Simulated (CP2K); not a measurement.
**LiBr (SMILES [Li][Br]): PBE0/TZV2P-MOLOPT-PBE0-GTH (core potential)**

What is the energy change on altering one bond length of LiBr at PBE0/TZV2P-MOLOPT-PBE0-GTH (core potential)? 

Program for the calculation: CP2K 2026.2.

1 further run of the same task is left out (set aside as unsound or not needed).

**Experimental background.**

**Q: How long is the bond?**
A: The equilibrium Li–Br distance in the gas-phase molecule is $2.17$ Å, a compiled value [4]. The rotational constant of the $X\,^1\Sigma^+$ ground state, compiled from molecular spectroscopy, is $B_e = 0.5554\ \mathrm{cm^{-1}}$ [6]. The two agree if the lithium is $^7\mathrm{Li}$; with $^6\mathrm{Li}$ the constant would be about 15% larger at the same distance.

**Q: What is the vibrational frequency?**
A: The compiled harmonic constant of the ground state is $\omega_e = 563.2\ \mathrm{cm^{-1}}$ [6]. Another reference work gives $563\ \mathrm{cm^{-1}}$ as the fundamental [1]. That label is doubtful, because anharmonicity puts the fundamental several $\mathrm{cm^{-1}}$ below $\omega_e$. A calculated harmonic frequency is best set beside the first value.

**Q: How strong is the bond?**
A: Reference works give a dissociation energy $D_e$ of $423\ \mathrm{kJ/mol}$, to neutral atoms rather than ions [1], a diatomic bond strength of $418\ \mathrm{kJ/mol}$ [2], and an experimental bond energy of $101\ \mathrm{kcal/mol}$ [3]. In common units these span about $5\ \mathrm{kJ/mol}$, so they suit a general comparison better than a fine test.

**Q: How large is the dipole moment?**
A: Compiled gas-phase values are $7.23$ D [4], $7.27$ D [5] and $24.26 \times 10^{-30}\ \mathrm{C\,m}$ [1]. The last equals the second after conversion, and the whole spread is below 1%.

**Q: What is known of the field gradient at bromine?**
A: The $^{79}\mathrm{Br}$ quadrupole coupling has a magnitude of $37.2\ \mathrm{MHz}$ in a compilation from 1955 [7]. This is an old value, and it does not fix the sign of the gradient.

Sources

[1] a printed reference work, on ionic bonding in gas-phase alkali halide molecules
[2] a printed reference work, on melting points, boiling points and bond dissociation energies
[3] a printed reference work, on polar covalence and bond energies of gaseous halides
[4] a printed reference work, on thermodynamic properties and molecular dipole moments tables
[5] a printed reference work, on bond lengths and dipole moments of small molecules
[6] a printed reference work, on spectroscopic constants of diatomic molecules
[7] a printed reference work, on nuclear quadrupole coupling in diatomic halides

This is context; the session makes no direct comparison.

### 1 The molecule

LiBr has 2 atoms, charge 0, and is taken as a singlet. As SMILES, `[Li][Br]`. The shape is that of a PBE0-D4/def2-TZVP optimisation.

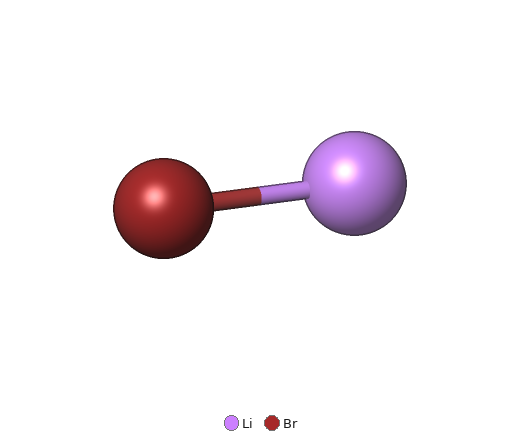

The structure, seen from a chosen angle (lithium purple, bromine red).

### 2 A single-point energy at PBE0/TZV2P-MOLOPT-PBE0-GTH (core potential)

job.inp

```
&GLOBAL
    PROJECT job
    RUN_TYPE ENERGY
    PRINT_LEVEL MEDIUM
&END GLOBAL

&FORCE_EVAL
    METHOD QUICKSTEP
    &DFT
        BASIS_SET_FILE_NAME BASIS_MOLOPT_UZH
        BASIS_SET_FILE_NAME BASIS_ADMM_UZH
        POTENTIAL_FILE_NAME POTENTIAL_UZH
        &QS
            METHOD GPW
            EPS_DEFAULT 1.0E-10
        &END QS
        ! real-space grids
        &MGRID
            CUTOFF 400
            REL_CUTOFF 50
            NGRIDS 4
        &END MGRID
        ! cluster boundary conditions
        &POISSON
            PERIODIC NONE
            POISSON_SOLVER MULTIPOLE
        &END POISSON
        &SCF
            SCF_GUESS ATOMIC
            EPS_SCF 1.0E-06
            MAX_SCF 150
            ADDED_MOS 10
            &DIAGONALIZATION
                ALGORITHM STANDARD
            &END DIAGONALIZATION
            &MIXING
                METHOD DIRECT_P_MIXING
                ALPHA 0.4
            &END MIXING
        &END SCF
        &XC
            &XC_FUNCTIONAL
                &PBE
                    SCALE_X 0.75
                    SCALE_C 1.0
                &END PBE
            &END XC_FUNCTIONAL
            &HF
                FRACTION 0.25
                &SCREENING
                    EPS_SCHWARZ 1.0E-09
                &END SCREENING
                &MEMORY
                    MAX_MEMORY 1050
                &END MEMORY
            &END HF
        &END XC
        &AUXILIARY_DENSITY_MATRIX_METHOD
            ADMM_TYPE ADMMS
            EXCH_CORRECTION_FUNC PBEX
        &END AUXILIARY_DENSITY_MATRIX_METHOD
        ! extra output
        &PRINT
            &MOMENTS
                PERIODIC F
                REFERENCE COM
                MAX_MOMENT 1
            &END MOMENTS
            &MO ON
                ENERGIES T
                OCCUPATION_NUMBERS T
                NDIGITS 6
                &EACH
                    QS_SCF 0
                &END EACH
                ADD_LAST NUMERIC
            &END MO
            &HIRSHFELD OFF
            &END HIRSHFELD
        &END PRINT
    &END DFT
    ! structure
    &SUBSYS
        ! vacuum box
        &CELL
            ABC 11.2 10 10.4
            PERIODIC NONE
        &END CELL
        &COORD
            Li    -0.910300     0.277700    -0.476100
            Br     0.939700    -0.337900     0.480100
        &END COORD
        &TOPOLOGY
            &CENTER_COORDINATES
            &END CENTER_COORDINATES
        &END TOPOLOGY
        &KIND Li
            BASIS_SET ORB TZV2P-MOLOPT-PBE0-GTH-q3
            BASIS_SET AUX_FIT admm-tzp-q3
            POTENTIAL GTH-PBE0-q3
        &END KIND
        &KIND Br
            BASIS_SET ORB TZV2P-MOLOPT-PBE0-GTH-q7
            BASIS_SET AUX_FIT admm-tzp-q7
            POTENTIAL GTH-PBE0-q7
        &END KIND
    &END SUBSYS
&END FORCE_EVAL
```

Run with:

```sh
$ OMP_NUM_THREADS=1 cp2k.psmp -i job.inp -o job.out
```

Output:

```text
CP2K| version string:                                       CP2K version 2026.2
[...]
 GLOBAL| Method name                                                        CP2K
[...]
 GLOBAL| Run type                                                         ENERGY
[...]
 DFT| Spin restricted Kohn-Sham (RKS) calculation                            RKS
 DFT| Multiplicity                                                             1
[...]
 DFT| Charge                                                                   0
[...]
 FUNCTIONAL| PBE:
 QS| Method:                                                                 GPW
[...]
 QS| Density cutoff [a.u.]:                                                200.0
[...]
 QS| Relative density cutoff [a.u.]:                                        25.0
[...]
                             - Atoms:                                          2
[...]
                             - Spherical basis functions:                     44
[...]
 Number of electrons:                                                         10
[...]
     1 P_Mix/Diag. 0.40E+00    2.5     1.06651623       -19.2845854394 -1.93E+01
[...]
    13 DIIS/Diag.  0.54E-06    2.2     0.00000079       -21.0004320976 -3.10E-11
  *** SCF run converged in    13 steps ***
[...]
  Overlap energy of the core charge distribution:               0.00000000042323
  Self energy of the core charge distribution:                -34.61165767797789
  Core Hamiltonian energy:                                      6.60222468539063
  Hartree energy:                                              11.50323333814515
  Exchange-correlation energy:                                 -3.43882233310369
  Hartree-Fock Exchange energy:                                -1.05541011052543
  Total energy:                                               -21.00043209764800
[...]
                     Mulliken Population Analysis
 #  Atom  Element  Kind  Atomic population                           Net charge
       1     Li       1          2.437104                              0.562896
       2     Br       2          7.562896                             -0.562896
 # Total charge                             10.000000                  0.000000
[...]
  Dipole moment [Debye]
    X= -0.6084383E+01 Y=  0.2033141E+01 Z= -0.3152267E+01  Total=      7.1477385
 ENERGY| Total FORCE_EVAL ( QS ) energy [hartree]            -21.000432097648002
[...]
```

Run time: 31 s. Hardware: 1 thread of Arm Neoverse V2, shared host; peak memory 0.99 GiB.

### 3 The distorted shape

run.inp

```
&GLOBAL
 PROJECT_NAME run
 RUN_TYPE ENERGY
 PRINT_LEVEL MEDIUM
&END GLOBAL

&FORCE_EVAL
 METHOD QUICKSTEP
 &DFT
  BASIS_SET_FILE_NAME BASIS_MOLOPT_UZH
  BASIS_SET_FILE_NAME BASIS_ADMM_UZH
  POTENTIAL_FILE_NAME POTENTIAL_UZH
  &QS
   METHOD GPW
   EPS_DEFAULT 1.0E-10
  &END QS
  &MGRID
   CUTOFF 400
   REL_CUTOFF 50
   NGRIDS 4
  &END MGRID
  &POISSON
   PERIODIC NONE
   POISSON_SOLVER MULTIPOLE
  &END POISSON
  &SCF
   SCF_GUESS ATOMIC
   EPS_SCF 1.0E-06
   MAX_SCF 100
   ADDED_MOS 3
   &DIAGONALIZATION
    ALGORITHM STANDARD
   &END DIAGONALIZATION
   &MIXING
    METHOD DIRECT_P_MIXING
    ALPHA 0.4
   &END MIXING
  &END SCF
  &XC
   &XC_FUNCTIONAL
    &PBE
     SCALE_X 0.75
     SCALE_C 1.0
    &END PBE
   &END XC_FUNCTIONAL
   &HF
    FRACTION 0.25
    &SCREENING
     EPS_SCHWARZ 1.0E-09
    &END SCREENING
    &MEMORY
     MAX_MEMORY 1050
    &END MEMORY
   &END HF
  &END XC
  &AUXILIARY_DENSITY_MATRIX_METHOD
   ADMM_TYPE ADMMS
   EXCH_CORRECTION_FUNC PBEX
  &END AUXILIARY_DENSITY_MATRIX_METHOD
  &PRINT
   &MOMENTS
    PERIODIC F
    REFERENCE COM
    MAX_MOMENT 1
   &END MOMENTS
   &MO ON
    ENERGIES T
    OCCUPATION_NUMBERS T
    NDIGITS 6
    &EACH
     QS_SCF 0
    &END EACH
    ADD_LAST NUMERIC
   &END MO
   &HIRSHFELD OFF
   &END HIRSHFELD
  &END PRINT
 &END DFT
 &SUBSYS
  &CELL
   ABC 12.2 10.3 10.8
   PERIODIC NONE
  &END CELL
  &COORD
   SCALED T
   Li   0.38626971   0.54482553   0.43359676
   Br   0.61373029   0.45517447   0.56640324
  &END COORD
  &KIND Li
   BASIS_SET ORB TZV2P-MOLOPT-PBE0-GTH-q3
   BASIS_SET AUX_FIT admm-tzp-q3
   POTENTIAL GTH-PBE0-q3
  &END KIND
  &KIND Br
   BASIS_SET ORB TZV2P-MOLOPT-PBE0-GTH-q7
   BASIS_SET AUX_FIT admm-tzp-q7
   POTENTIAL GTH-PBE0-q7
  &END KIND
 &END SUBSYS
&END FORCE_EVAL
```

Run with:

```sh
$ OMP_NUM_THREADS=1 cp2k.psmp run.inp > run.out
```

Output:

```text
CP2K| version string:                                       CP2K version 2026.2
[...]
 GLOBAL| Method name                                                        CP2K
[...]
 GLOBAL| Run type                                                         ENERGY
[...]
 DFT| Spin restricted Kohn-Sham (RKS) calculation                            RKS
 DFT| Multiplicity                                                             1
[...]
 DFT| Charge                                                                   0
[...]
 FUNCTIONAL| PBE:
 QS| Method:                                                                 GPW
[...]
 QS| Density cutoff [a.u.]:                                                200.0
[...]
 QS| Relative density cutoff [a.u.]:                                        25.0
[...]
                             - Atoms:                                          2
[...]
                             - Spherical basis functions:                     44
[...]
 Number of electrons:                                                         10
[...]
     1 P_Mix/Diag. 0.40E+00    3.0     0.91145720       -19.5830324376 -1.96E+01
[...]
    15 DIIS/Diag.  0.25E-06    2.7     0.00000046       -20.9440760919 -3.55E-13
  *** SCF run converged in    15 steps ***
[...]
  Overlap energy of the core charge distribution:               0.00000000000000
  Self energy of the core charge distribution:                -34.61165767797789
  Core Hamiltonian energy:                                      6.46183430629764
  Hartree energy:                                              11.64220534516092
  Exchange-correlation energy:                                 -3.39461737515682
  Hartree-Fock Exchange energy:                                -1.04184069024174
  Total energy:                                               -20.94407609191788
[...]
                     Mulliken Population Analysis
 #  Atom  Element  Kind  Atomic population                           Net charge
       1     Li       1          2.294358                              0.705642
       2     Br       2          7.705642                             -0.705642
 # Total charge                             10.000000                 -0.000000
[...]
  Dipole moment [Debye]
    X= -0.1016867E+02 Y=  0.3399856E+01 Z= -0.5271974E+01  Total=     11.9479988
 ENERGY| Total FORCE_EVAL ( QS ) energy [hartree]            -20.944076091917879
[...]
```

It took 43 s on 1 thread of Arm Neoverse V2, shared host; peak memory 1.2 GiB.

### 4 What came out

Level: PBE0/TZV2P-MOLOPT-PBE0-GTH (core potential).

| quantity | value |
| --- | --- |
| first shape: total energy | -21.00043 Eh |
| first shape: dipole moment | 7.15 D |
| first shape: HOMO energy | -6.66 eV |
| first shape: LUMO energy | -1.12 eV |
| first shape: HOMO–LUMO gap | 5.55 eV |
| distorted shape: total energy | -20.94408 Eh |
| distorted shape: dipole moment | 11.95 D |
| distorted shape: HOMO energy | -5.39 eV |
| distorted shape: LUMO energy | -2.32 eV |
| distorted shape: HOMO–LUMO gap | 3.08 eV |
| energy change with the Li1–Br2 bond stretched from 2.172 to 3.257 Å | 1.534 eV |

**Reading.** With the Li1–Br2 bond stretched from 2.172 to 3.257 Å the energy rises by 1.53 eV (148 kJ/mol).
